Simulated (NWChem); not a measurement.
**M06-2X/6-311G(d,p) run of GeH4 (germane)**

What is the vertical ionisation energy of GeH4 (germane) at M06-2X/6-311G**? 

Program for the calculation: NWChem 7.3.0.

2 further runs of the same task are left out: 2 set aside as unsound or not needed.

**Experimental background.**

All the values below are taken from reference works and serve as general checks on a calculation rather than fine tests.

The Ge-H bond length of the tetrahedral molecule is given as 1.5251 Å, from infrared and Raman spectroscopy [2], and as 1.527 Å [1]. The two differ by about 0.002 Å, so either can serve as the reference for a computed geometry.

The fundamentals from vibrational spectroscopy are ν1 (a1) at 2106 cm⁻¹, ν2 (e) at 930.9 cm⁻¹, ν3 (t2) at 2113.6 cm⁻¹ and ν4 (t2) at 819.3 cm⁻¹ [3]. The antisymmetric stretch is also listed at 2114 cm⁻¹ [1]. In these older values the two stretches lie about 8 cm⁻¹ apart; later high-resolution work puts them closer still, within roughly 1 cm⁻¹, so their order is a poor test of a harmonic calculation. Against a static calculation, zero-point motion lengthens the bond by roughly 0.01 Å, and anharmonicity lowers the stretching fundamentals by roughly 80 cm⁻¹ from their harmonic values.

Soft X-ray absorption shows Ge 3p excitation lines at 124.7 and 129.7 eV [4]. These compare with energies of core-excited states, not with ground-state orbital energies.

The ⁷³Ge NMR shift is −283.7 ppm relative to Me4Ge [5], probably measured in the liquid or in solution rather than in the gas, so it is only a rough guide for the free molecule; a computed counterpart needs the shielding of both molecules at the same level of theory.

Two energies call for caution. The proton affinity, for formation of GeH5⁺, is 166.2 kcal/mol from work of 1980 [6]; it is tied to the scale of its time, and the later scale is higher. The first ionisation potential is listed as 11.33 eV [6], an old onset value well above the adiabatic threshold of about 10.5 eV from later photoionisation work, and it is not a sound reference for an adiabatic calculation.

Sources

[1] a printed reference work, on XH stretching frequencies of simple hydrides
[2] a printed reference work, on gas-phase molecular structures, bond lengths and angles
[3] a printed reference work, on vibrational frequencies of small polyatomic molecules
[4] a printed reference work, on synchrotron absorption and photoionization spectroscopy of molecules
[5] a printed reference work, on NMR chemical shifts of germanium, tin and lead
[6] a printed reference work, on gas-phase ion energetics and ionization potentials

This is context; the session makes no direct comparison.

**1. The system as given**

The species is GeH4 (5 atoms), meant as a singlet with charge 0. SMILES: `[GeH4]`. The shape is that of a PBE0-D4/def2-TZVP optimisation.

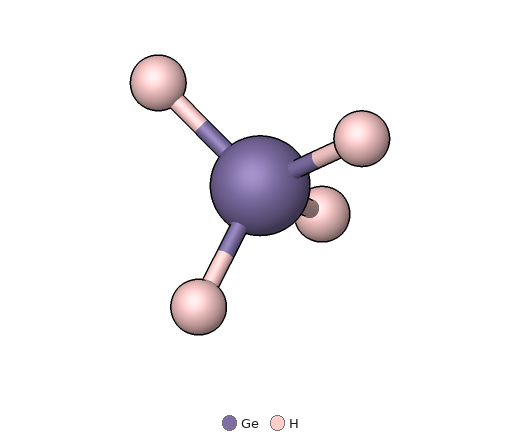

The structure, seen from a chosen angle (germanium purple, hydrogen pink).

**2. A single-point energy at M06-2X/6-311G(d,p)**

File test.nw:

```
start test
title "GeH4 M06-2X"
memory total 2200 mb
charge 0

geometry noautosym nocenter noautoz
   Ge     0.000100     0.000100     0.000000
   H      1.148100    -0.756300     0.680600
   H     -1.238800    -0.030000     0.904200
   H     -0.329200    -0.669100    -1.340600
   H      0.419800     1.455400    -0.244100
end

basis spherical bse
   Ge library 6-311G**
   H library 6-311G**
end

dft
   xc m06-2x
   mult 1
   grid fine
   convergence energy 1e-08
   iterations 100
   mulliken
   print low
end

task dft energy
```

Started as:

```
$ nwchem test.nw > test.out
```

What it wrote:

```text
[...]
 d= 0,ls=0.0,diis     1  -2079.3242825916 -2.12D+03  2.89D-03  7.08D+00     1.3
[...]
 d= 0,ls=0.0,diis     8  -2079.3425951847 -1.91D-10  1.18D-07  3.54D-11     7.6
         Total DFT energy =    -2079.342595184656
      One electron energy =    -2987.960904737014
           Coulomb energy =      943.753437914110
    Exchange-Corr. energy =      -80.555555851477
 Nuclear repulsion energy =       45.420427489725
[...]
      Total Density - Mulliken Population Analysis
     ---------------------------------------------
    Atom       Charge   Shell Charges
 -----------   ------   -------------------------------------------------------
    1 Ge  32    31.69   0.77  1.19  1.01  0.97  0.83  1.20  0.93  0.36  0.51  5.47  4.54  1.45  0.86  1.19  0.29  8.15  1.78  0.19
    2 H    1     1.08   0.24  0.55  0.27  0.01
    3 H    1     1.08   0.24  0.55  0.27  0.01
    4 H    1     1.08   0.24  0.55  0.27  0.01
    5 H    1     1.08   0.24  0.55  0.27  0.01
[...]
```

It took 8.1 s on 1 thread of Intel Xeon 6975P-C (Granite Rapids), shared host; peak memory 0.11 GiB.

**3. The doublet cation, same level**

File geh4.nw:

```
start geh4
memory total 2200 mb
charge 1

geometry units angstrom noautosym nocenter noautoz
  Ge     0.000100     0.000100     0.000000
  H      1.148100    -0.756300     0.680600
  H     -1.238800    -0.030000     0.904200
  H     -0.329200    -0.669100    -1.340600
  H      0.419800     1.455400    -0.244100
end

basis spherical bse
  * library 6-311G**
end

dft
  xc m06-2x
  mult 2
  grid fine
  convergence energy 1e-08
  maxiter 100
  mulliken
  noprint "final vectors analysis"
end

task dft energy
```

Started as:

```
$ nwchem geh4.nw > geh4.out
```

What it wrote:

```text
[...]
          Wavefunction type:  spin polarized.
          No. of atoms     :     5
          No. of electrons :    35
[...]
          Charge           :     1
          Spin multiplicity:     2
[...]
          AO basis - number of functions:    68
[...]
              XC Information
              --------------
                       M06-2X Method XC Functional
                     Hartree-Fock (Exact) Exchange  0.540
                        M06-2X Exchange Functional  1.000
                      M06-2X Correlation Potential  1.000
[...]
 d= 0,ls=0.0,diis     1  -2078.2475579686 -2.12D+03  1.59D-02  7.25D+00     1.7
[...]
 d= 0,ls=0.0,diis    28  -2078.8902204647  8.11D-09  3.08D-06  2.96D-10    38.9
[...]
         Total DFT energy =    -2078.890220464701
      One electron energy =    -2977.114731872443
           Coulomb energy =      933.053343530250
    Exchange-Corr. energy =      -80.249259612232
 Nuclear repulsion energy =       45.420427489725
[...]
      Total Density - Mulliken Population Analysis
     ---------------------------------------------
    Atom       Charge   Shell Charges
 -----------   ------   -------------------------------------------------------
    1 Ge  32    31.54   0.77  1.19  1.01  0.97  0.83  1.20  1.04  0.35  0.51  5.47  4.53  1.46  0.82  1.13  0.16  8.15  1.78  0.17
    2 H    1     0.93   0.23  0.52  0.16  0.01
    3 H    1     0.80   0.21  0.48  0.10  0.01
    4 H    1     0.80   0.21  0.48  0.10  0.01
    5 H    1     0.93   0.23  0.52  0.16  0.01
[...]
      <S2> =      0.7678 (Exact =     0.7500)
[...]
```

It took 40 s on 1 thread of Intel Xeon 6975P-C (Granite Rapids), shared host; peak memory 0.11 GiB.

**4. Results**

Level: M06-2X/6-311G**.

```
                                          quantity           value
                        singlet GeH4: total energy  -2079.34260 Eh
                      doublet cation: total energy  -2078.89022 Eh
                              doublet cation: ⟨S²⟩           0.768
vertical ionisation energy (to the doublet cation)       12.310 eV
```

**Reading.** Removing an electron at fixed nuclei costs 12.31 eV (1188 kJ/mol). Mulliken charges (singlet GeH4) run from -0.08 on H2 to +0.31 on Ge1. Mulliken charges (doublet cation) run from +0.07 on H2 to +0.46 on Ge1.
